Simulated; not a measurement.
# One shape, several levels: doublet PH+

Aim: a comparison of 6 runs (UB2PLYP/3-21G, UB3LYP/3-21G, USVWN5/3-21G, UB3LYP/cc-pVDZ, UBCCD(T)/cc-pVDZ, UCCSD(T)/3-21G) of doublet PH+. 

The results are computed with an electronic-structure code.

52 further runs of the same task are left out: 52 set aside as unsound or not needed.

**Experimental background.**

The values here are for the free PH radical in the gas phase and its deuterated form PD, all taken from reference works. For the X ³Σ⁻ ground state, an equilibrium P–H bond length of 1.422 Å is tabulated [2]. Rotational analysis of the emission bands of ³¹P²H gives r₀ = 1.429 Å in the same state and 1.461 Å in the excited A ³Π state [3], so the bond lengthens by 0.032 Å on excitation. The r₀ values are effective lengths for the lowest vibrational level and include zero-point motion, which makes them longer than the equilibrium length by roughly 0.01 Å.

The rotational constants B₀, from the electronic emission spectrum, are 8.412 cm⁻¹ (X ³Σ⁻) and 8.025 cm⁻¹ (A ³Π) for ³¹P¹H, and 4.363 and 4.175 cm⁻¹ for the same two states of ³¹P²H [3]. Deuteration nearly halves B₀ because it almost doubles the reduced mass, while the drop from X to A in both isotopologues reflects the longer bond of the excited state. These constants also refer to the lowest vibrational level, and so lie slightly below the equilibrium constants.

The harmonic frequency ωₑ of the ground state is tabulated as 2380 cm⁻¹ [2], but this is an old value, and later measurements give about 2365 cm⁻¹. The electron affinity of the neutral radical is 1.03 eV [1].

Sources

[1] a printed reference work, on molecular dipole moments, polarizabilities and electron affinities
[2] a printed reference work, on ab initio calculations of small molecule properties
[3] a printed reference work, on spectroscopic constants of diatomic molecules

The runs below aren't set against these values.

## Step 1: The molecule

The species is PH+ (2 atoms), meant as a doublet with charge +1. SMILES of the parent species: `[PH]`. The shape is that of a PBE0-D4/def2-TZVP optimisation. That shape belongs to the parent species and isn't relaxed for this state.

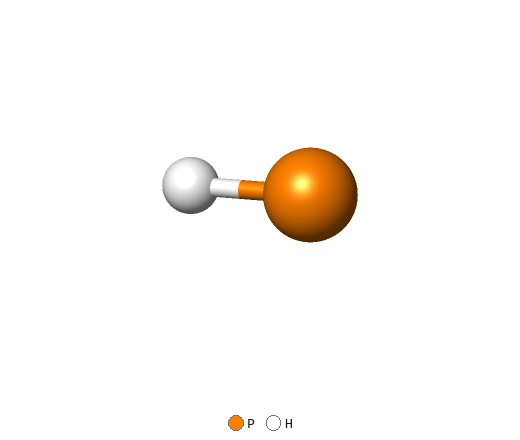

The structure, seen from a chosen angle (phosphorus orange, hydrogen white).

## Step 2: A single-point energy at UB2PLYP/3-21G (run 1)

input.yaml reads:

```yaml
crystal:
  periodic: [false, false, false]
  atoms:
    - symbol: P
      position_ang: [-0.000000, -0.000000, -0.014610]
    - symbol: H
      position_ang: [0.000000, 0.000000, 1.413680]
basis:
  gaussian:
    orbitals: 3-21G.json
total_charge: 1
magnetization:
  spin_polarized: true
  initial_magnetization: 1
hamiltonian:
  xc: {name: B2PLYP}
correlation:
  frozen_orbitals: {H: 0, P: 5}
accuracy: high
```

The basis set 3-21G is read from a file made from the Basis Set Exchange's data (not shown).

Command:

```bash
$ dft run input.yaml --threads 1 --pin off --max-ram 3480MiB --events-out events.jsonl --progress --plain --runs-dir runs
```

The log of the run:

```text
Warning: RAYON_NUM_THREADS=1 ignored (pool sized by the plan → 1); use --threads N
Functional definition: B2PLYP
  name "B2PLYP"
  parameter a = 0.53
  parameter c = 0.27
  exchange = (1 - a)*b88_x + a*exact_x
  correlation = (1 - c)*lyp_c + c*(mp2_os + mp2_ss)
276 factors; integrals over basis functions are off by at most 3.1e-9 eV
mean field evaluation 1: about -9241.1444 eV, gradient 3.1e0 eV
mean field evaluation 2: about -9241.1410 eV, gradient 3.0e0 eV
mean field evaluation 4: about -9241.1864 eV, gradient 1.9e-1 eV
mean field evaluation 8: about -9241.1870 eV, gradient 4.9e-3 eV
mean field evaluation 16: about -9241.1870 eV, gradient 6.4e-8 eV
mean field -9241.18696833 eV, -339.6073571847 hartree, gradient 6.4e-8 eV, S^2 0.751348; 2 other end points of the search recorded, 0 dependent functions left out
5 core orbitals not correlated: weight in the atoms' cores, before any rotation towards them, 1.000 or more for the frozen orbitals, at most 0.000 for the correlated occupied ones
reference -9241.18698308 eV, -339.6073577267 hartree; 3, 2 occupied and 7, 8 virtual orbitals, 276 factors
second order -1.14300118 eV of doubles, -0.00000000 eV of singles
Total energy: -9241.49559340 eV, -339.6186989467 hartree
```

It took 0.68 s on 1 thread of Arm Neoverse V2, shared host.

## Step 3: The energy at UB3LYP/3-21G (run 2)

job.yaml reads:

```yaml
crystal:
  periodic: [false, false, false]
  atoms:
    - symbol: P
      position_ang: [-0.000000, -0.000000, -0.014610]
    - symbol: H
      position_ang: [0.000000, 0.000000, 1.413680]
basis:
  gaussian: {orbitals: 3-21G.json}
total_charge: 1
magnetization: {spin_polarized: true, initial_magnetization: 1}
hamiltonian: {xc: {name: B3LYP}}
accuracy: high
```

The basis set 3-21G is read from a file made from the Basis Set Exchange's data (not shown).

Command:

```bash
$ dft run job.yaml --threads 1 --pin off --max-ram 3480MiB --events-out events.jsonl --progress --plain --runs-dir runs
```

The log of the run:

```text
Warning: RAYON_NUM_THREADS=1 ignored (pool sized by the plan → 1); use --threads N
Functional definition: B3LYP
  name "B3LYP"
  parameter a0 = 0.2
  parameter ax = 0.72
  parameter ac = 0.81
  exchange = (1 - a0 - ax)*slater_x + ax*b88_x + a0*exact_x
  correlation = (1 - ac)*vwn_rpa_c + ac*lyp_c
276 factors; integrals over basis functions are off by at most 3.1e-9 eV
mean field evaluation 1: about -9245.5968 eV, gradient 5.0e0 eV
mean field evaluation 2: about -9245.7455 eV, gradient 1.9e0 eV
mean field evaluation 4: about -9245.7650 eV, gradient 7.3e-2 eV
mean field evaluation 8: about -9245.7572 eV, gradient 2.3e-4 eV
mean field evaluation 16: about -9245.5726 eV, gradient 1.3e0 eV
mean field -9245.75720532 eV, -339.7753102963 hartree, gradient 7.9e-8 eV, S^2 0.750796; 1 other end points of the search recorded, 0 dependent functions left out
reference -9245.75722834 eV, -339.7753111421 hartree; 8, 7 occupied and 7, 8 virtual orbitals, 276 factors
Total energy: -9245.75722834 eV, -339.7753111421 hartree
```

Wall time 0.62 s (1 thread of Arm Neoverse V2, shared host).

Run 3 isn't shown in full; the table further down has it.

## Step 4: A single-point energy at UB3LYP/cc-pVDZ (run 4)

job.yaml reads:

```yaml
basis:
  gaussian:
    orbitals: cc-pVDZ
crystal:
  periodic: [false, false, false]
  atoms:
    - symbol: P
      position_ang: [-0.000000, -0.000000, -0.014610]
    - symbol: H
      position_ang: [0.000000, 0.000000, 1.413680]
total_charge: 1
magnetization:
  spin_polarized: true
  initial_magnetization: 1
hamiltonian:
  xc: {name: B3LYP}
accuracy: high
```

Command:

```bash
$ dft run job.yaml --threads 1 --pin off --max-ram 3480MiB --events-out events.jsonl --progress --plain --runs-dir runs
```

The log of the run:

```text
Warning: RAYON_NUM_THREADS=1 ignored (pool sized by the plan → 1); use --threads N
Functional definition: B3LYP
  name "B3LYP"
  parameter a0 = 0.2
  parameter ax = 0.72
  parameter ac = 0.81
  exchange = (1 - a0 - ax)*slater_x + ax*b88_x + a0*exact_x
  correlation = (1 - ac)*vwn_rpa_c + ac*lyp_c
411 factors; integrals over basis functions are off by at most 3.6e-9 eV
mean field evaluation 1: about -9293.0273 eV, gradient 6.3e0 eV
mean field evaluation 2: about -9293.3079 eV, gradient 2.0e0 eV
mean field evaluation 4: about -9293.3373 eV, gradient 3.3e-1 eV
mean field evaluation 8: about -9293.3338 eV, gradient 3.0e-3 eV
mean field evaluation 16: about -9293.3338 eV, gradient 1.5e-7 eV
mean field -9293.33378014 eV, -341.5237171721 hartree, gradient 1.7e-8 eV, S^2 0.753531; 1 other end points of the search recorded, 0 dependent functions left out
reference -9293.33380418 eV, -341.5237180556 hartree; 8, 7 occupied and 15, 16 virtual orbitals, 411 factors
Total energy: -9293.33380418 eV, -341.5237180556 hartree
```

Wall time 0.89 s (1 thread of Arm Neoverse V2, shared host).

Run 5 isn't shown in full; the table further down has it.

## Step 5: A single-point energy at UCCSD(T)/3-21G (run 6)

molecule.yaml reads:

```yaml
basis:
  gaussian:
    orbitals: 3-21G.json
crystal:
  periodic: [false, false, false]
  atoms:
    - {symbol: P, position_ang: [-0.000000, -0.000000, -0.014610]}
    - {symbol: H, position_ang: [0.000000, 0.000000, 1.413680]}
total_charge: 1
magnetization:
  spin_polarized: true
  initial_magnetization: 1
correlation:
  method: ccsd_t
  frozen_orbitals: {H: 0, P: 5}
accuracy: high
scf:
  omitted_lower_state_checks: [cluster_reference, increment]
```

The basis set 3-21G is read from a file made from the Basis Set Exchange's data (not shown).

Command:

```bash
$ dft run molecule.yaml --threads 1 --pin off --max-ram 3480MiB --events-out events.jsonl --progress --plain --runs-dir runs
```

The log of the run:

```text
Warning: RAYON_NUM_THREADS=1 ignored (pool sized by the plan → 1); use --threads N
Functional definition: HF
  name "HF"
  exchange = exact_x
  correlation = 0
these checks for a lower state are left out or cut short: cluster_reference, increment
276 factors; integrals over basis functions are off by at most 3.1e-9 eV
mean field evaluation 1: about -9229.7322 eV, gradient 3.5e0 eV
mean field evaluation 2: about -9229.7334 eV, gradient 3.5e0 eV
mean field evaluation 4: about -9229.8255 eV, gradient 2.6e-1 eV
mean field evaluation 8: about -9229.8271 eV, gradient 4.2e-7 eV
mean field evaluation 16: about -9229.8301 eV, gradient 9.1e-5 eV
mean field evaluation 32: about -9229.8266 eV, gradient 3.9e-2 eV
mean field -9229.82707771 eV, -339.1898889045 hartree, gradient 8.9e-9 eV, S^2 0.753068; 4 other end points of the search recorded, 0 dependent functions left out
5 core orbitals not correlated: weight in the atoms' cores, before any rotation towards them, 1.000 or more for the frozen orbitals, at most 0.000 for the correlated occupied ones
reference -9229.82707771 eV, -339.1898889045 hartree; 3, 2 occupied and 7, 8 virtual orbitals, 276 factors
second order -0.88419768 eV of doubles, -0.00000000 eV of singles
cycle   1  -1.14440937 eV  change   -2.6e-1 eV  update   4.8e-2
cycle   2  -1.30102772 eV  change   -1.6e-1 eV  update   2.1e-2
cycle   3  -1.30417812 eV  change   -3.2e-3 eV  update   4.0e-3
cycle   4  -1.30545525 eV  change   -1.3e-3 eV  update   1.5e-3
cycle   5  -1.30495336 eV  change    5.0e-4 eV  update   4.9e-4
cycle   6  -1.30507716 eV  change   -1.2e-4 eV  update   1.5e-4
cycle   7  -1.30514578 eV  change   -6.9e-5 eV  update   4.8e-5
cycle   8  -1.30512972 eV  change    1.6e-5 eV  update   2.0e-5
cycle   9  -1.30513713 eV  change   -7.4e-6 eV  update   4.2e-6
cycle  10  -1.30513713 eV  change   1.6e-10 eV  update   7.4e-7
cycle  11  -1.30513704 eV  change    9.3e-8 eV  update   1.5e-7
cycle  12  -1.30513713 eV  change   -9.0e-8 eV  update   6.2e-8
cycle  13  -1.30513710 eV  change    3.3e-8 eV  update   2.2e-8
cycle  14  -1.30513712 eV  change   -2.1e-8 eV  update   1.3e-8
cycle  15  -1.30513685 eV  change    2.7e-7 eV  update   8.0e-8
cycle  16  -1.30513670 eV  change    1.5e-7 eV  update   3.1e-8
cycle  17  -1.30513671 eV  change   -8.8e-9 eV  update   7.0e-9
cycle  18  -1.30513672 eV  change   -1.5e-8 eV  update   4.4e-9
cycle  19  -1.30513672 eV  change   8.7e-10 eV  update   2.0e-9
cycle  20  -1.30513672 eV  change    2.4e-9 eV  update  6.4e-10
cycle  21  -1.30513672 eV  change  -7.7e-10 eV  update  3.0e-10
cycle  22  -1.30513672 eV  change  -1.4e-10 eV  update  6.4e-11
perturbative correction -0.00747164 eV, -0.0002745776 hartree
Total energy: -9231.13968607 eV, -339.2381263720 hartree
Checks for a lower state left out: cluster_reference, increment
```

Wall time 0.22 s (1 thread of Arm Neoverse V2, shared host).

## Step 6: The series

```csv
run,level,frozen core orbitals,energy (Eh),⟨S²⟩,wall time
1,UB2PLYP/3-21G,5,-339.618699,0.751,0.68 s
2,UB3LYP/3-21G,–,-339.775311,0.751,0.62 s
3,USVWN5/3-21G,–,-338.468339,0.751,0.69 s
4,UB3LYP/cc-pVDZ,–,-341.523718,0.754,0.89 s
5,UBCCD(T)/cc-pVDZ,5,-341.029127,0.763,0.46 s
6,UCCSD(T)/3-21G,5,-339.238126,0.753,0.22 s
```

## Step 7: What came out

| quantity | value |
| --- | --- |
| run 6: total energy | -339.23813 Eh |
| run 6: correlation energy (5 core orbitals frozen) | -48.2 mEh |
| run 6: (T) correction | -0.27 mEh |
| run 6: ⟨S²⟩ of the reference determinant | 0.753 |
| run 6: T1 diagnostic | 0.008 |

What this shows: Totals of different functionals can't be ranked against each other. All runs together took 3.6 s, the longest 0.89 s.
